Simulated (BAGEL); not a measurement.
# CF2 (SMILES F[C]F) at B3LYP/6-31G(d) (density fitting with cc-pvqz-jkfit, spherical functions)

What is the energy change on altering one bond length of CF2 at B3LYP/6-31G* (density fitting with cc-pvqz-jkfit, spherical functions)? 

Program for the calculation: BAGEL 1.2.2.

1 further run of the same task is left out (set aside as unsound or not needed).

**What is known from experiment.**

Difluorocarbene is a bent triatomic molecule with a singlet ground state, X ¹A₁. The values below are for the gas and come from reference works.

The rotational constants of the ground vibrational level are A₀ = 2.947 cm⁻¹, B₀ = 0.417 cm⁻¹ and C₀ = 0.365 cm⁻¹ [6], which make the molecule a nearly prolate asymmetric top. The F–C–F angle is 104.9° in the r₀ structure [6], an effective geometry that includes zero-point motion. The electric dipole moment is given as 0.47 D [4] and 0.46 D [5].

The enthalpy of formation from the elements, derived from a photoionization onset, is −199.7 ± 5.6 kJ/mol at 0 K and −199.2 ± 5.6 kJ/mol at 298 K [1]. Another compiled value at 298 K is −194.1 ± 9.2 kJ/mol [3], which agrees within the uncertainties. An old value for 0 K, −43.6 ± 1.5 kcal/mol [2], or about −180 kJ/mol, is less negative than later work indicates, and its stated uncertainty should not be relied on. In a comparison made through atomization energies, the zero-point energy of CF₂, roughly 18 kJ/mol, has to be subtracted from the static binding energy; it is larger than any of these uncertainties.

The electron affinity is listed as 0.165 ± 0.01 eV [8]. This is an older value, and later work gives about 0.18 eV.

In fluorocarbon plasmas, CF₂ has been detected by laser-induced fluorescence with excitation at 226 nm in the A ¹B₁ ← X ¹A₁ system [7]. That wavelength pumps a high vibronic band. It is neither the absorption maximum nor the band origin, which lies near 270 nm, and so is not a vertical or adiabatic excitation energy.

Sources

[1] a printed reference work, on dissociative photoionization thermochemistry of fluorinated ethenes
[2] a printed reference work, on enthalpies of formation of small gas molecules
[3] a printed reference work, on heats of formation of free radicals
[4] a printed reference work, on electric dipole moments of small molecules
[5] a printed reference work, on gas-phase electric dipole moments of small molecules
[6] a printed reference work, on rotational constants and geometry of small molecules
[7] a printed reference work, on laser-induced fluorescence detection of plasma species
[8] a printed reference work, on electron affinities of molecules and radicals

This is context; the session makes no direct comparison.

### Step 1. The molecule

CF2: 3 atoms, total charge 0, spin state singlet. As SMILES, `F[C]F`. The shape is that of a PBE0-D4/def2-TZVP optimisation.

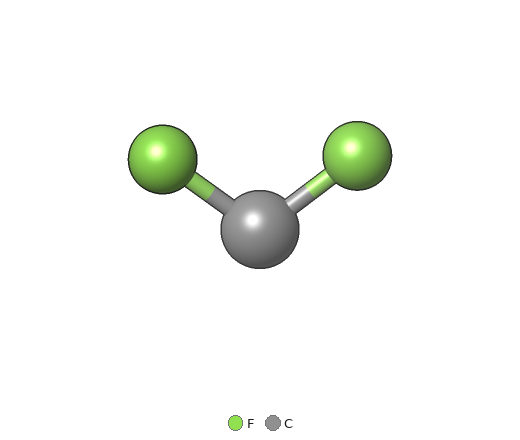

Viewed from a chosen angle; fluorine green, carbon grey.

### Step 2. The energy at B3LYP/6-31G(d) (density fitting with cc-pvqz-jkfit, spherical functions)

File calc.json:

```json
{ "bagel": [

{
  "title": "molecule",
  "basis": "6-31gs.json",
  "df_basis": "cc-pvqz-jkfit",
  "angstrom": "true",
  "geometry": [
    { "atom": "F", "xyz": [    0.316310,    0.971410,    0.281600 ] },
    { "atom": "C", "xyz": [    0.382340,   -0.318520,    0.175150 ] },
    { "atom": "F", "xyz": [   -0.698640,   -0.652890,   -0.456750 ] }
  ]
},
{ "title": "ks", "xc_func": "b3lyp" },
{ "title": "print", "file": "orbitals.molden", "orbitals": "true" }

]}
```

The basis set 6-31G* is read from a file made from the Basis Set Exchange's data (not shown).

Launch:

```bash
$ BAGEL_NUM_THREADS=1 BAGEL calc.json > calc.out
```

Standard output:

```text
* using 1 threads per process

  ===============================================================
  ===============================================================

  *** Geometry ***

  { "atom" : "F", "xyz" : [      0.597739,      1.835699,      0.532147 ] },
  { "atom" : "C", "xyz" : [      0.722518,     -0.601916,      0.330986 ] },
  { "atom" : "F", "xyz" : [     -1.320238,     -1.233783,     -0.863132 ] },

  Number of auxiliary basis functions:      318

  Since a DF basis is specified, we compute 2- and 3-index integrals:
    o Being stored without compression. Storage requirement is 0.004 GB

  Number of basis functions:       42
  Number of electrons      :       24

    * METHOD: MOLECULE                             0.09

  *** Kohn-Sham DFT ***

    * Removing 3760 points whose weight is below 1.00e-10
    * Grid points: 40958

  === Nuclear Repulsion ===
    64.9794249214

       - DIIS with orbital gradients will be used.

  === KS iteration (b3lyp / 6-31gs.json) ===
      0       -222.98974286          0.19083122           0.11
      1       -209.44165458          0.32650821           0.08
      2       -224.90371387          0.20887550           0.08
      3       -237.51168081          0.03679952           0.08
      4       -237.64527425          0.01933958           0.09
      5       -237.66436508          0.01423651           0.08
      6       -237.67788078          0.00890660           0.09
      7       -237.68584886          0.00061022           0.08
      8       -237.68588989          0.00010275           0.13
      9       -237.68589095          0.00003059           0.07
     10       -237.68589099          0.00002487           0.07
     11       -237.68589106          0.00000388           0.08
     12       -237.68589107          0.00000021           0.08
     13       -237.68589107          0.00000011           0.07
     14       -237.68589107          0.00000001           0.08
    * SCF iteration converged.

    * Permanent dipole moment:
           (    0.206604,    -0.172128,     0.094647) a.u.

    * METHOD: KS                                   1.44

    * METHOD: PRINT                                0.01

  ===============================================================
```

Run time: 3.3 s. Hardware: 1 thread of Intel Xeon 6975P-C (Granite Rapids), shared host; peak memory 0.12 GiB.

### Step 3. The distorted shape

File calc.json:

```json
{ "bagel": [

{
  "title": "molecule",
  "basis": "6-31gs.json",
  "df_basis": "cc-pvqz-jkfit",
  "angstrom": "true",
  "geometry": [
    { "atom": "F", "xyz": [    0.856799,    1.138595,    0.597549 ] },
    { "atom": "C", "xyz": [    0.922829,   -0.151335,    0.491099 ] },
    { "atom": "F", "xyz": [   -0.698640,   -0.652890,   -0.456750 ] }
  ]
},
{ "title": "ks", "xc_func": "b3lyp" },
{ "title": "print", "file": "orbitals.molden", "orbitals": "true" }

]}
```

The basis set 6-31G* is read from a file made from the Basis Set Exchange's data (not shown).

Launch:

```bash
$ BAGEL_NUM_THREADS=1 BAGEL calc.json > calc.out
```

Standard output:

```text
* using 1 threads per process

  ===============================================================
  ===============================================================

  *** Geometry ***

  { "atom" : "F", "xyz" : [      1.619115,      2.151633,      1.129204 ] },
  { "atom" : "C", "xyz" : [      1.743894,     -0.285982,      0.928043 ] },
  { "atom" : "F", "xyz" : [     -1.320238,     -1.233783,     -0.863132 ] },

  Number of auxiliary basis functions:      318

  Since a DF basis is specified, we compute 2- and 3-index integrals:
    o Being stored without compression. Storage requirement is 0.004 GB

  Number of basis functions:       42
  Number of electrons      :       24

    * METHOD: MOLECULE                             0.08

  *** Kohn-Sham DFT ***

    * Removing 3100 points whose weight is below 1.00e-10
    * Grid points: 41618

  === Nuclear Repulsion ===
    53.2583606074

       - DIIS with orbital gradients will be used.

  === KS iteration (b3lyp / 6-31gs.json) ===
      0       -222.63583841          0.17776812           0.11
      1       -206.16580205          0.27560177           0.08
      2       -222.30338404          0.18834000           0.08
      3       -236.47743005          0.09554420           0.08
      4       -236.78081227          0.07979561           0.07
      5       -233.74018852          0.14681369           0.08
      6       -233.41658614          0.14887769           0.07
      7       -233.49822850          0.14786415           0.08
      8       -237.44326633          0.03800558           0.09
      9       -237.58025408          0.01089547           0.10
     10       -237.59122462          0.00496024           0.06
     11       -237.59457238          0.00057336           0.06
     12       -237.59462041          0.00011089           0.06
     13       -237.59462202          0.00005005           0.07
     14       -237.59462242          0.00000452           0.07
     15       -237.59462244          0.00000172           0.07
     16       -237.59462244          0.00000146           0.07
     17       -237.59462244          0.00000030           0.08
     18       -237.59462244          0.00000007           0.08
     19       -237.59462244          0.00000004           0.08
     20       -237.59462244          0.00000001           0.08
    * SCF iteration converged.

    * Permanent dipole moment:
           (   -0.834521,    -0.679451,    -0.534465) a.u.

    * METHOD: KS                                   1.78

    * METHOD: PRINT                                0.00

  ===============================================================
```

It took 4.2 s on 1 thread of Intel Xeon 6975P-C (Granite Rapids), shared host; peak memory 0.14 GiB.

### Step 4. Summary of results

Level: B3LYP/6-31G* (density fitting with cc-pvqz-jkfit, spherical functions).

```
                                                         quantity          value
                                        first shape: total energy  -237.68589 Eh
                                       first shape: dipole moment         0.72 D
                                         first shape: HOMO energy       -7.89 eV
                                         first shape: LUMO energy       -1.91 eV
                                       first shape: HOMO–LUMO gap        5.98 eV
                                    distorted shape: total energy  -237.59462 Eh
                                   distorted shape: dipole moment         3.05 D
                                     distorted shape: HOMO energy       -8.71 eV
                                     distorted shape: LUMO energy       -4.20 eV
                                   distorted shape: HOMO–LUMO gap        4.51 eV
energy change with the C2–F3 bond stretched from 1.296 to 1.944 Å       2.484 eV
```

In words: With the C2–F3 bond stretched from 1.296 to 1.944 Å the energy rises by 2.48 eV (57 kcal/mol). The first shape isn't relaxed at this level, so the change isn't measured from a minimum.
